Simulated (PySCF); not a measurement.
# CCSDT(Q)/STO-3G run of SiH4 (SMILES [H][Si]([H])([H])[H])

Aim: the energy change on altering one bond length of SiH4 at CCSDT(Q)/STO-3G, from 2 runs. The job is set up through a Python script.

Program for the calculation: PySCF 2.14.0.

13 further runs of the same task are left out: 1 that didn't finish, 12 set aside as unsound or not needed.

**What is known from experiment.**

All values here are for the gas-phase molecule and come from reference works, so they suit general comparison rather than fine tests. The Si–H bond length is given as 1.480 ± 0.005 Å [3], with 1.479 Å [1] and 1.481 Å [2] beside it.

The vibrational fundamentals include the symmetric stretch ν₁ (a₁) at 2187.0 cm⁻¹, the antisymmetric stretch ν₃ (t₂) at 2190.6 cm⁻¹ and the bend ν₄ (t₂) at 914.2 cm⁻¹ [7]. Anharmonicity puts the observed stretches roughly 80 cm⁻¹ below harmonic frequencies, far more than the gap between the two.

The standard enthalpy of formation of the gas is 34.3 kJ/mol [4]; another compilation gives 8.2 kcal/mol at 298.15 K [6], which is the same value within rounding. Relative to a static reaction energy from solid silicon and H₂, zero-point motion raises the enthalpy by about 20 kJ/mol, and thermal terms at room temperature lower it by about 10 kJ/mol.

The first ionisation energy is 11.00 ± 0.02 eV [10]. This corresponds to the adiabatic threshold; vertical ionisation lies more than 1 eV higher, because the cation distorts strongly from the tetrahedral shape.

For the Si 2p core level, Rydberg series limits in soft X-ray absorption lie at 107.2 eV (2p₃/₂) and 107.8 eV (2p₁/₂) [9]. The difference of 0.6 eV is the spin-orbit splitting. Photoelectron spectroscopy gives a Si 2p binding energy of 107.1 eV [12], slightly below both limits.

Gas-kinetic measurements give Arrhenius activation energies for hydrogen abstraction. For attack by CF₃ they are 4.9 kcal/mol with SiH₄ and 6.0 kcal/mol with SiD₄; for CH₃ they are 6.9 and 8.2 kcal/mol [8]. Deuteration thus raises the activation energy by 1.1 and 1.3 kcal/mol, in the direction expected from the lower zero-point energy of the Si–D bond. These are fitted rate parameters, not classical barrier heights.

The remaining values are less secure. The bend ν₂ (e) is listed at 974.6 cm⁻¹ [7], a little above the usual value of about 970 cm⁻¹. Stretching frequencies of 2180 cm⁻¹ (symmetric) and 2183 cm⁻¹ (antisymmetric) [1] are old and several cm⁻¹ too low. A formation enthalpy of 30.54 kJ/mol [5] is likewise an older figure, below the now usual 34 kJ/mol. The average dipole polarizability of 5.44 × 10⁻²⁴ cm³ [11] is unusually high, the usual value being about 4.8 × 10⁻²⁴ cm³.

Sources

[1] a printed reference work, on XH stretching frequencies of simple hydrides
[2] a printed reference work, on equilibrium geometries of small hydride molecules
[3] a printed reference work, on bond lengths and angles of inorganic molecules
[4] a printed reference work, on standard thermodynamic data of inorganic substances
[5] a printed reference work, on standard thermochemical data of inorganic and organic substances
[6] a printed reference work, on standard thermochemical properties of inorganic compounds
[7] a printed reference work, on vibrational frequencies of small polyatomic molecules
[8] a printed reference work, on gas-phase hydrogen abstraction by radicals from silanes
[9] a printed reference work, on synchrotron absorption and photoionization spectroscopy of molecules
[10] a printed reference work, on ionisation energies of gas-phase atoms and small molecules
[11] a printed reference work, on average electric dipole polarizabilities of molecules
[12] a printed reference work, on core-level binding energies from photoelectron spectroscopy

The runs below aren't set against these values.

## (1) The molecule

SiH4 has 5 atoms, charge 0, and is taken as a singlet. SMILES: `[H][Si]([H])([H])[H]`. Geometry: relaxed at GFN2-xTB.

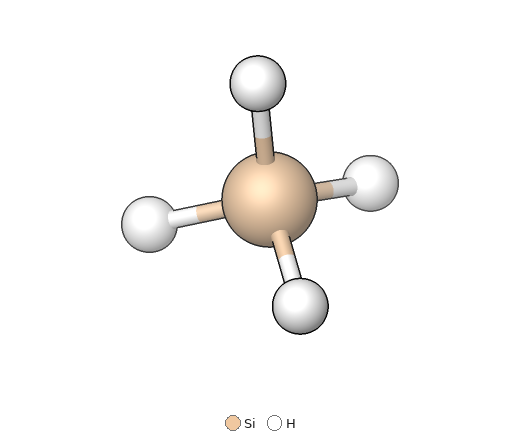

Viewed from a chosen angle; silicon light orange, hydrogen white.

## (2) A single-point energy at CCSDT(Q)/STO-3G

The input, job.py:

```python
from pyscf import gto, scf, cc

mol = gto.M(
    atom='''
Si     0.000113    -0.000076     0.000170
H      0.021354    -0.036717     2.760663
H      2.595444     0.021278    -0.940630
H     -1.316345     2.261435    -0.880083
H     -1.300566    -2.245921    -0.940120
''',
    max_memory=1860,
    basis='sto-3g',
    unit='bohr',
    charge=0,
    verbose=3,
)

mf = scf.RHF(mol)
mf.conv_tol = 1e-10
mf.kernel()
if not mf.converged:
    mf = mf.newton().run(mf.mo_coeff, mf.mo_occ)

mycc = cc.CCSDT(mf, frozen=5)
mycc.kernel()
e_bracket, e_q = mycc.ccsdt_q()
e_final = mycc.e_tot + e_q
print('E = %.10f Eh' % e_final)
```

Started as:

```
$ OMP_NUM_THREADS=1 python job.py
```

Log:

```text
converged SCF energy = -287.913984041559
_make_eris_incore_RCCSDT

WARN: A large `blksize` is being used, which may cause large memory consumption
      for storing contraction intermediates. If memory is sufficient, consider using
      `pyscf.cc.rccsdt_highm.RCCSDT` instead.

WARN: A large `blksize_oovv` is being used, which may cause large memory consumption
      for storing contraction intermediates. If memory is sufficient, consider using
      `pyscf.cc.rccsdt_highm.RCCSDT` instead.

WARN: A large `blksize_oooo` is being used, which may cause large memory consumption
      for storing contraction intermediates. If memory is sufficient, consider using
      `pyscf.cc.rccsdt_highm.RCCSDT` instead.

RCCSDT converged
E(RCCSDT) = -287.9823617651933   E_corr = -0.06837772363449905
E_corr(same-spin) = -0.000276193392549528
E_corr(oppo-spin) = -0.0681015302419495
_make_eris_incore_RCCSDT
E = -287.9823729565 Eh
```

Wall time 0.74 s (1 thread of Arm Neoverse V1, shared host); peak memory 0.1 GiB.

## (3) The distorted shape at the same level

The input, input.py:

```python
from pyscf import gto, cc

mol = gto.M(
    atom='''
Si  -1.098660  -0.009080   0.398373
H   -1.087420  -0.028470   1.859163
H    1.373450   0.011260  -0.497760
H   -1.795300   1.187660  -0.067437
H   -1.786950  -1.197530  -0.099207
''',
    basis='sto-3g',
    spin=0,
    verbose=4,
    max_memory=1860,
)

myscf = mol.RHF()
myscf.conv_tol = 1e-10
myscf.kernel()
if not myscf.converged:
    myscf = myscf.newton().run(myscf.mo_coeff, myscf.mo_occ)

mycc = cc.CCSDT(myscf, frozen=5)
mycc.kernel()
e_bracket, e_q = mycc.ccsdt_q()
energy = mycc.e_tot + e_q
print('E(%s) = %.9f' % ('CCSDT(Q)', energy))
```

Started as:

```
$ OMP_NUM_THREADS=1 python input.py
```

Log:

```text
PySCF version 2.14.0

[INPUT] num. atoms = 5
[INPUT] num. electrons = 18
[INPUT] charge = 0
[INPUT] spin (= nelec alpha-beta = 2S) = 0
[INPUT] symmetry False subgroup None
[INPUT] Mole.unit = angstrom
[INPUT] Symbol           X                Y                Z      unit          X                Y                Z       unit  Magmom
[INPUT]  1 Si    -1.098660000000  -0.009080000000   0.398373000000 AA   -2.076166504015  -0.017158713211   0.752815865421 Bohr   0.0
[INPUT]  2 H     -1.087420000000  -0.028470000000   1.859163000000 AA   -2.054925982375  -0.053800502766   3.513308890925 Bohr   0.0
[INPUT]  3 H      1.373450000000   0.011260000000  -0.497760000000 AA    2.595444345784   0.021278316163  -0.940630075764 Bohr   0.0
[INPUT]  4 H     -1.795300000000   1.187660000000  -0.067437000000 AA   -3.392625311432   2.244352129101  -0.127437460662 Bohr   0.0
[INPUT]  5 H     -1.786950000000  -1.197530000000  -0.099207000000 AA   -3.376846098292  -2.263003725950  -0.187474059640 Bohr   0.0

nuclear repulsion = 19.1623150634611
number of shells = 9
number of NR pGTOs = 39
number of NR cGTOs = 13
basis = sto-3g
ecp = {}

******** <class 'pyscf.scf.hf.RHF'> ********
method = RHF
initial guess = minao
damping factor = 0
level_shift factor = 0
DIIS = <class 'pyscf.scf.diis.CDIIS'>
diis_start_cycle = 1
diis_space = 8
diis_damp = 0
SCF conv_tol = 1e-10
SCF conv_tol_grad = None
SCF max_cycles = 50
direct_scf = True
direct_scf_tol = 1e-13
Set gradient conv threshold to 1e-05
Initial guess from minao.
init E= -287.051774147387
  HOMO = -0.177969874296852  LUMO = 0.0270131830666611  gap/eV = 5.57787
cycle= 1 E= -287.638866343727  delta_E= -0.587  |g|= 0.18  |ddm|= 2.09
  HOMO = -0.17999127531018  LUMO = 0.15945896434977  gap/eV = 9.23691
cycle= 2 E= -287.662541416294  delta_E= -0.0237  |g|= 0.102  |ddm|= 0.742
  HOMO = -0.209499677251428  LUMO = 0.152904479446419  gap/eV = 9.86152
cycle= 3 E= -287.669210846481  delta_E= -0.00667  |g|= 0.0115  |ddm|= 0.244
  HOMO = -0.219483738768211  LUMO = 0.152357745621952  gap/eV = 10.11832
cycle= 4 E= -287.669303538423  delta_E= -9.27e-05  |g|= 0.00164  |ddm|= 0.0291
  HOMO = -0.217508392076035  LUMO = 0.152323943101369  gap/eV = 10.06365
cycle= 5 E= -287.669305167995  delta_E= -1.63e-06  |g|= 7.21e-05  |ddm|= 0.00352
  HOMO = -0.217539265650224  LUMO = 0.152445642000113  gap/eV = 10.06780
cycle= 6 E= -287.66930517116  delta_E= -3.16e-09  |g|= 4.04e-06  |ddm|= 0.000197
  HOMO = -0.217529442106984  LUMO = 0.152436600550168  gap/eV = 10.06729
cycle= 7 E= -287.66930517117  delta_E= -9.78e-12  |g|= 6.04e-07  |ddm|= 1.01e-05
  HOMO = -0.217531011925378  LUMO = 0.1524375480364  gap/eV = 10.06736
Extra cycle  E= -287.66930517117  delta_E= 5.68e-14  |g|= 1.97e-07  |ddm|= 1.76e-06
converged SCF energy = -287.66930517117

******** <class 'pyscf.cc.rccsdt.RCCSDT'> ********
RCCSDT nocc = 4, nmo = 8
Allocating only the i<=j<=k part of the T3 amplitude in memory
frozen orbitals 5
max_cycle = 50
conv_tol = 1e-07
conv_tol_normt = 1e-06
diis with the T3 amplitude
diis_space = 6
diis_start_cycle = 0
diis_start_energy_diff = 1e+09
einsum_backend: numpy
_make_eris_incore_RCCSDT
blksize  4    blksize_oovv  4    blksize_oooo  4    blksize_vvvv  1

WARN: A large `blksize` is being used, which may cause large memory consumption
      for storing contraction intermediates. If memory is sufficient, consider using
      `pyscf.cc.rccsdt_highm.RCCSDT` instead.

WARN: A large `blksize_oovv` is being used, which may cause large memory consumption
      for storing contraction intermediates. If memory is sufficient, consider using
      `pyscf.cc.rccsdt_highm.RCCSDT` instead.

WARN: A large `blksize_oooo` is being used, which may cause large memory consumption
      for storing contraction intermediates. If memory is sufficient, consider using
      `pyscf.cc.rccsdt_highm.RCCSDT` instead.

Approximate memory usage estimate
    T3 memory                10.0 KB
    R3 memory                10.0 KB
    Symmetrized T3 memory    10.0 KB
    ERIs memory              32.0 KB
    T1-ERIs memory           32.0 KB
    Intermediates memory     32.0 KB
    Block workspace          64.0 KB
    T3 einsum buffer         64.0 KB
Total estimated memory        254 KB
Init t2, MP2 energy = -287.758512827505  E_corr(MP2) -0.089207656335
Init E_corr(RCCSDT) = -0.0892076563354329
cycle =  1  E_corr(RCCSDT) = -0.124707822495  dE = -3.550016615950e-02  norm(d tamps) = 1.46707631e-01
cycle =  2  E_corr(RCCSDT) = -0.141294236221  dE = -1.658641372581e-02  norm(d tamps) = 7.27522786e-02
cycle =  3  E_corr(RCCSDT) = -0.154645944028  dE = -1.335170780770e-02  norm(d tamps) = 3.38241305e-02
cycle =  4  E_corr(RCCSDT) = -0.154270422666  dE =  3.755213624735e-04  norm(d tamps) = 2.94431275e-03
cycle =  5  E_corr(RCCSDT) = -0.154319764752  dE = -4.934208649143e-05  norm(d tamps) = 1.57239733e-03
cycle =  6  E_corr(RCCSDT) = -0.154539323793  dE = -2.195590402576e-04  norm(d tamps) = 5.65036487e-04
cycle =  7  E_corr(RCCSDT) = -0.154452835999  dE =  8.648779402454e-05  norm(d tamps) = 2.38446557e-04
cycle =  8  E_corr(RCCSDT) = -0.154479780586  dE = -2.694458699165e-05  norm(d tamps) = 7.36154688e-05
cycle =  9  E_corr(RCCSDT) = -0.154477594219  dE =  2.186366395096e-06  norm(d tamps) = 1.18350724e-05
cycle = 10  E_corr(RCCSDT) = -0.154477108253  dE =  4.859662379453e-07  norm(d tamps) = 2.60402564e-06
cycle = 11  E_corr(RCCSDT) = -0.154477053207  dE =  5.504639757903e-08  norm(d tamps) = 6.71705316e-07
RCCSDT converged
E(RCCSDT) = -287.8237822243764   E_corr = -0.1544770532066582
E_corr(same-spin) = -0.000257466486234651
E_corr(oppo-spin) = -0.154219586720424
_make_eris_incore_RCCSDT
[Q] correction =  5.556521836165e-05    (Q) correction = -1.855627444153e-06
E(CCSDT(Q)) = -287.823784080
```

It took 0.88 s on 1 thread of Arm Neoverse V1, shared host; peak memory 0.12 GiB.

## (4) What came out

At CCSDT(Q)/STO-3G, 5 core orbitals frozen:

| quantity | value |
| --- | --- |
| first shape: total energy | -287.98237 Eh |
| first shape: dipole moment (Hartree–Fock density) | 0.00 D |
| first shape: HOMO energy (Hartree–Fock orbitals) | -11.59 eV |
| first shape: LUMO energy (Hartree–Fock orbitals) | 14.68 eV |
| first shape: HOMO–LUMO gap (Hartree–Fock orbitals) | 26.27 eV |
| first shape: correlation energy (5 core orbitals frozen) | -68.4 mEh |
| first shape: T1 diagnostic | 0.003 |
| distorted shape: total energy | -287.82378 Eh |
| distorted shape: dipole moment (Hartree–Fock density) | 1.27 D |
| distorted shape: HOMO energy (Hartree–Fock orbitals) | -5.92 eV |
| distorted shape: LUMO energy (Hartree–Fock orbitals) | 4.15 eV |
| distorted shape: HOMO–LUMO gap (Hartree–Fock orbitals) | 10.07 eV |
| distorted shape: correlation energy (5 core orbitals frozen) | -154.5 mEh |
| distorted shape: T1 diagnostic | 0.026 |
| energy change with the Si1–H3 bond stretched from 1.461 to 2.630 Å | 4.315 eV |

**Reading.** With the Si1–H3 bond stretched from 1.461 to 2.630 Å the energy rises by 4.32 eV (416 kJ/mol). The first shape isn't relaxed at this level, so the change isn't measured from a minimum. The minimal basis adds a large error of its own. Mulliken charges (first shape) of the mean-field density run from -0.16 on H4 to +0.63 on Si1. The T1 diagnostic (distorted shape) of 0.026 is above the customary mark for such species, so a single reference may not serve. Mulliken charges (distorted shape) of the mean-field density run from -0.18 on H3 to +0.60 on Si1.
